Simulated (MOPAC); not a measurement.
**PM6 run of SbH3 (stibine)**

Aim: the vertical ionisation energy of SbH3 (stibine) at PM6, from 2 runs. 

Program for the calculation: MOPAC 23.2.5.

3 further runs of the same task are left out: 3 set aside as unsound or not needed.

**What is known from experiment.**

The values are for the gas and come from reference works. The best established concern the shape of the molecule, a threefold-symmetric pyramid with bond angles close to 90°. Microwave spectroscopy gives an Sb–H bond length of 1.704 Å and an H–Sb–H angle of 91.6° [6]. Other compiled bond lengths are 1.7073 ± 0.0025 Å [5] and, as an effective ground-state (r₀) length, 1.71 Å [4]. Other compiled angles are 91.5° [9] and 91.7° [8]. Among these values the lengths span 0.006 Å and the angles 0.2°. The compiled rotational constant is 2.94 cm⁻¹ [4]. It fits this geometry if it refers to rotation about an axis perpendicular to the threefold axis; the constant about the threefold axis itself would be near 2.8 cm⁻¹.

The four fundamentals are equally well placed. Infrared/Raman spectroscopy of the gas puts the symmetric Sb–H stretch ν₁ at 1891 cm⁻¹ and the degenerate stretch ν₃ at 1894 cm⁻¹, so the two nearly coincide [12]. The same source gives 782 cm⁻¹ for the symmetric deformation ν₂ and 831 cm⁻¹ for the degenerate deformation ν₄ [12]. The compiled values 781.5 and 830.9 cm⁻¹ [10] are the same to within rounding. In SbD₃, ν₄ falls to 593 cm⁻¹ [11], lower by a factor of about 1.4, as expected for a motion carried almost wholly by the light atoms.

The first ionisation energy is 9.54 ± 0.03 eV [7], and the ultraviolet absorption has a maximum at 197 nm [13], or about 6.3 eV. The bond dissociation energy for H₂Sb–H is given as 288.3 kJ/mol [13]; the source heads it as a well depth, but it appears to be a dissociation enthalpy near 298 K. Against a static calculation, anharmonicity places the observed stretching fundamentals some 70 cm⁻¹ below the harmonic wavenumbers, and zero-point energy places the H₂Sb–H dissociation energy at 0 K roughly 20 kJ/mol below the well depth; the enthalpy at 298 K lies roughly 6 kJ/mol above the 0 K value.

The electric dipole moment is small. A compiled value of 0.116 D goes back to work of 1951 [15], and the 0.12 D given elsewhere [14] agrees with it to two figures.

The nuclear quadrupole coupling constants e²Qq are also old, from work of 1955. For SbH₃ they are 458.7 ± 0.8 MHz for ¹²¹Sb and 586.0 ± 0.8 MHz for ¹²³Sb [15]. For SbD₃ they are 465.4 ± 0.8 and 592.8 ± 0.8 MHz [15]. Deuteration thus raises the constant by nearly 7 MHz for either nucleus, well beyond the quoted uncertainties. In both species the ¹²³Sb constant is larger by rather more than a quarter, in keeping with the larger quadrupole moment of that nucleus.

The least settled quantity here is the enthalpy of formation of the gas from the elements. The compiled values of 34.681 kcal/mol at 298.15 K [1] and 145.11 kJ/mol [3] are the same figure in different units. Another compiled value at 298.15 K is 34 kcal/mol [2], lower by about 0.7 kcal/mol, which is more than rounding explains.

Sources

[1] a printed reference work, on standard thermochemical properties of inorganic compounds
[2] a printed reference work, on standard thermodynamic data of elements and inorganic compounds
[3] a printed reference work, on standard thermodynamic data of inorganic and small organic substances
[4] a printed reference work, on rotational constants and geometries of four-atomic molecules
[5] a printed reference work, on bonding and structure of organoarsenic and organoantimony compounds
[6] a printed reference work, on gas-phase molecular structures of inorganic molecules
[7] a printed reference work, on ionisation energies of gas-phase atoms and small molecules
[8] a printed reference work, on bond lengths and angles of gas-phase molecules
[9] a printed reference work, on XH stretching frequencies of simple hydrides
[10] a printed reference work, on vibrational frequencies and rotational constants of small molecules
[11] a printed reference work, on vibrational frequencies of pyramidal XH3 molecules
[12] a printed reference work, on spectroscopy and analysis of organoarsenic and related compounds
[13] a printed reference work, on structure and properties of AH3 type molecules
[14] a printed reference work, on dielectric and dipole properties of inorganic substances
[15] a printed reference work, on properties of arsenic, antimony and bismuth trihydrides

The runs below aren't set against these values.

## Step 1: The molecule

SbH3: 4 atoms, total charge 0, spin state singlet. As SMILES, `[SbH3]`. Geometry: optimised at PM6.

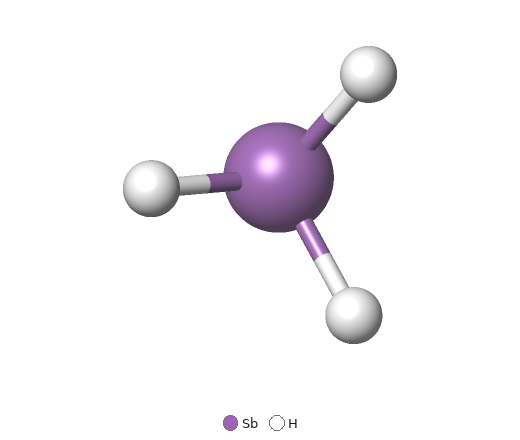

Viewed from a chosen angle; antimony purple, hydrogen white.

## Step 2: The harmonic vibrations at PM6

input.mop reads:

```
FORCE THERMO(200,600,200) PM6 AUX(PRECISION=6) T=10M THREADS=1
H3Sb, PM6
[SbH3]
Sb     0.425735 1    -0.291908 1    -0.441375 1
H      0.950798 1     0.035580 1     1.164436 1
H     -1.057373 1    -1.066041 1    -0.038192 1
H     -0.221509 1     1.264752 1    -0.786805 1
```

Launch:

```bash
$ mopac input.mop
```

input.out:

```text
MOPAC v23.2.5
PM6 CALCULATION RESULTS
[...]
           Empirical Formula: H3 Sb  =     4 atoms
      MOLECULAR POINT GROUP   :   C3v
[...]
 DIPOLE           X         Y         Z       TOTAL
 POINT-CHG.    -1.053    -1.201     1.395     2.121
 HYBRID         1.553     1.770    -2.057     3.127
 SUM            0.500     0.570    -0.662     1.006
          GRADIENT NORM =   0.01610
[...]
          ZERO POINT ENERGY      12.724 KCAL/MOL
[...]
 FREQUENCY           838.88         Sb1 -- H 2         +33.3% ( 41.3%)      1.6%
[...]
 FREQUENCY           888.63         Sb1 -- H 2         +55.0% ( 53.5%)      0.0%
[...]
 FREQUENCY          2084.54         Sb1 -- H 2         +66.5% ( 81.9%)     99.6%
[...]
 FREQUENCY          2115.17         Sb1 -- H 4         +33.3% ( 57.1%)     99.6%
[...]
   TEMP. (K)   PARTITION FUNCTION   H.O.F.    ENTHALPY  HEAT CAPACITY ENTROPY
                                   KCAL/MOL   CAL/MOLE    CAL/K/MOL  CAL/K/MOL
 298.00  VIB.     0.1046D+01                   113.8268     1.6431     0.4720
         ROT.     0.3653D+03                   888.2803     2.9808    14.7070
         INT.     0.3823D+03                  1002.1071     4.6239    15.1789
         TRA.     0.1347D+28                  1480.4672     4.9680    40.3755
         TOT.                       25.890    2482.5742     9.5920    55.5544
 200.00  VIB.     0.1006D+01                    14.2797     0.4472     0.0828
         ROT.     0.2009D+03                   596.1613     2.9808    13.5183
[...]
           FORCE CONSTANT IN CARTESIAN COORDINATES (Millidynes/A)
    ATOM   CHEMICAL       X               Y               Z
   NUMBER   SYMBOL  FORCE CONSTANT  FORCE CONSTANT  FORCE CONSTANT
      1      Sb        2.987938        2.953172        2.900120
      2       H        2.583413        0.229014        0.221917
      3       H        0.277116        2.535309        0.221919
      4       H        0.277173        0.285438        2.471732
[...]
 * JOB ENDED NORMALLY *
[...]
```

Run time: 0.04 s. Hardware: 1 thread of Arm Neoverse V1, shared host.

## Step 3: The doublet cation: a single-point energy at PM6

job.mop reads:

```
PM6 UHF CHARGE=1 DOUBLET DISP 1SCF AUX(PRECISION=9) THREADS=1
PM6 energy

Sb 0.425735 1 -0.291908 1 -0.441375 1
H 0.950798 1 0.035580 1 1.164436 1
H -1.057373 1 -1.066041 1 -0.038192 1
H -0.221509 1 1.264752 1 -0.786805 1
```

Launch:

```bash
$ mopac job.mop
```

job.out:

```text
MOPAC v23.2.5
PM6 CALCULATION RESULTS

 *  PM6        - The PM6 Hamiltonian to be used
 *  DOUBLET    - SPIN STATE DEFINED AS A DOUBLET
 *  UHF        - UNRESTRICTED HARTREE-FOCK CALCULATION
 *
 *
 *
 *                 CHARGE ON SYSTEM = +1
 *
 *
 *
 *  1SCF       - DO 1 SCF AND THEN STOP
 *  THREADS=1  - MULTI-THREADING NOT USED
 *  AUX        - OUTPUT AUXILIARY INFORMATION
 *  DISP       - PRINT DISPERSION AND HYDROGEN BOND ENERGIES
PM6 UHF CHARGE=1 DOUBLET DISP 1SCF AUX(PRECISION=9) THREADS=1
 PM6 energy

   ATOM   CHEMICAL          X               Y               Z
  NUMBER   SYMBOL      (ANGSTROMS)     (ANGSTROMS)     (ANGSTROMS)

     1      Sb          0.42573500  *  -0.29190800  *  -0.44137500  *
     2       H          0.95079800  *   0.03558000  *   1.16443600  *
     3       H         -1.05737300  *  -1.06604100  *  -0.03819200  *
     4       H         -0.22150900  *   1.26475200  *  -0.78680500  *

          CARTESIAN COORDINATES

    NO.       ATOM           X           Y           Z

     1        Sb          0.4257     -0.2919     -0.4414
     2         H          0.9508      0.0356      1.1644
     3         H         -1.0574     -1.0660     -0.0382
     4         H         -0.2215      1.2648     -0.7868

           Empirical Formula: H3 Sb  =     4 atoms

      MOLECULAR POINT GROUP   :   C3v

 DOUBLET STATE CALCULATION

          UHF CALCULATION, NO. OF ALPHA ELECTRONS =    4
                           NO. OF BETA  ELECTRONS =    3

 -------------------------------------------------------------------------------
 PM6 UHF CHARGE=1 DOUBLET DISP 1SCF AUX(PRECISION=9) THREADS=1
 PM6 energy

     1SCF WAS SPECIFIED, SO BFGS WAS NOT USED
     SCF FIELD WAS ACHIEVED

                              PM6 CALCULATION

          FINAL HEAT OF FORMATION =        218.28042 KCAL/MOL =     913.28529 KJ/MOL

          TOTAL ENERGY            =      -3627.71780 KCAL/MOL = ELECTRONIC ENERGY + CORE-CORE REPULSION
          ENERGY OF ATOMS         =       3845.99823 KCAL/MOL
                              SUM =        218.28042 KCAL/MOL
          DISPERSION ENERGY       =          0.00000 KCAL/MOL
                              SUM =        218.28042 KCAL/MOL = FINAL HEAT OF FORMATION

          TOTAL ENERGY            =       -157.31273 EV
          ELECTRONIC ENERGY       =       -287.57929 EV
          CORE-CORE REPULSION     =        130.26656 EV
          COSMO AREA              =         83.75 SQUARE ANGSTROMS
          COSMO VOLUME            =         70.89 CUBIC ANGSTROMS

          IONIZATION POTENTIAL    =         16.991921 EV
          ALPHA SOMO LUMO (EV)    =        -16.992 -3.448
          BETA  SOMO LUMO (EV)    =        -19.035 -7.590
          NO. OF ALPHA ELECTRONS  =          4
          NO. OF BETA  ELECTRONS  =          3
          MOLECULAR WEIGHT        =        124.7737         POINT GROUP:  C3v

          MOLECULAR DIMENSIONS (Angstroms)

            Atom       Atom       Distance
            H     3    H     2     2.58701
            H     4    H     3     2.24030
            H     4   Sb     1     0.85482

          SCF CALCULATIONS        =          1

          WALL-CLOCK TIME         =      0.008 SECONDS
          COMPUTATION TIME        =      0.008 SECONDS

   ATOM   CHEMICAL          X               Y               Z
  NUMBER   SYMBOL      (ANGSTROMS)     (ANGSTROMS)     (ANGSTROMS)

     1      Sb          0.42573500  *  -0.29190800  *  -0.44137500  *
     2       H          0.95079800  *   0.03558000  *   1.16443600  *
     3       H         -1.05737300  *  -1.06604100  *  -0.03819200  *
     4       H         -0.22150900  *   1.26475200  *  -0.78680500  *

                             CARTESIAN COORDINATES

   1   Sb        0.425735000    -0.291908000    -0.441375000
   2    H        0.950798000     0.035580000     1.164436000
   3    H       -1.057373000    -1.066041000    -0.038192000
   4    H       -0.221509000     1.264752000    -0.786805000

           Empirical Formula: H3 Sb  =     4 atoms

      MOLECULAR POINT GROUP   :   C3v

          ALPHA EIGENVALUES
 -23.71614 -18.96267 -18.96237 -16.99192  -3.44842  -3.44820  -2.95523  88.21146
  88.75019  88.75021  90.27048  90.27050

           BETA EIGENVALUES
 -22.98054 -19.03506 -19.03476  -7.59035  -3.10554  -3.10528  -2.28359  91.54052
  91.54054  93.06961  93.06963  93.55386

              NET ATOMIC CHARGES AND DIPOLE CONTRIBUTIONS

  ATOM NO.   TYPE          CHARGE      No. of ELECS.   s-Pop       p-Pop       d-Pop
    1         Sb           1.071192        3.9288     1.27657     2.64638     0.00586
    2          H          -0.023716        1.0237     1.02372
    3          H          -0.023737        1.0237     1.02374
    4          H          -0.023739        1.0237     1.02374
 DIPOLE           X         Y         Z       TOTAL
 POINT-CHG.     0.245    -0.170    -0.254     0.392
 HYBRID        -0.142     0.098     0.147     0.227
 SUM            0.103    -0.071    -0.107     0.165

          ATOMIC ORBITAL ELECTRON POPULATIONS

     Atom    s        px        py        pz      x^2-y^2     xz        z^2       yz        xy
    1 Sb   1.27657   0.87433   0.90159   0.87045   0.00092   0.00123   0.00155   0.00070   0.00146
    2  H   1.02372
    3  H   1.02374
    4  H   1.02374

                    (SZ)    =    0.500000
                    (S**2)  =    0.751887

          ATOMIC ORBITAL SPIN POPULATIONS

    Atom   Total    s     px     py     pz   x^2-y^2  xz     z^2    yz     xy
         Atomic
    1 Sb  0.9518  0.307  0.254  0.120  0.273 -0.000  0.000 -0.001  0.000 -0.000
    2  H  0.0161  0.016
    3  H  0.0160  0.016
    4  H  0.0160  0.016

 *                    *
 * JOB ENDED NORMALLY *
 *                    *

 TOTAL JOB TIME:             0.01 SECONDS

 == MOPAC DONE ==
```

Wall time 0.02 s (1 thread of Arm Neoverse V1, shared host).

## Step 4: What came out

At PM6:

```
                                          quantity           value
                     run 2, PM6: heat of formation   25.9 kcal/mol
                      doublet cation: total energy     -5.78114 Eh
        doublet cation: HOMO energy (over α and β)       -16.99 eV
        doublet cation: LUMO energy (over α and β)        -7.59 eV
                 doublet cation: heat of formation  218.3 kcal/mol
                              doublet cation: ⟨S²⟩           0.752
vertical ionisation energy (to the doublet cation)        8.343 eV
```

Removing an electron at fixed nuclei costs 8.34 eV (805 kJ/mol).
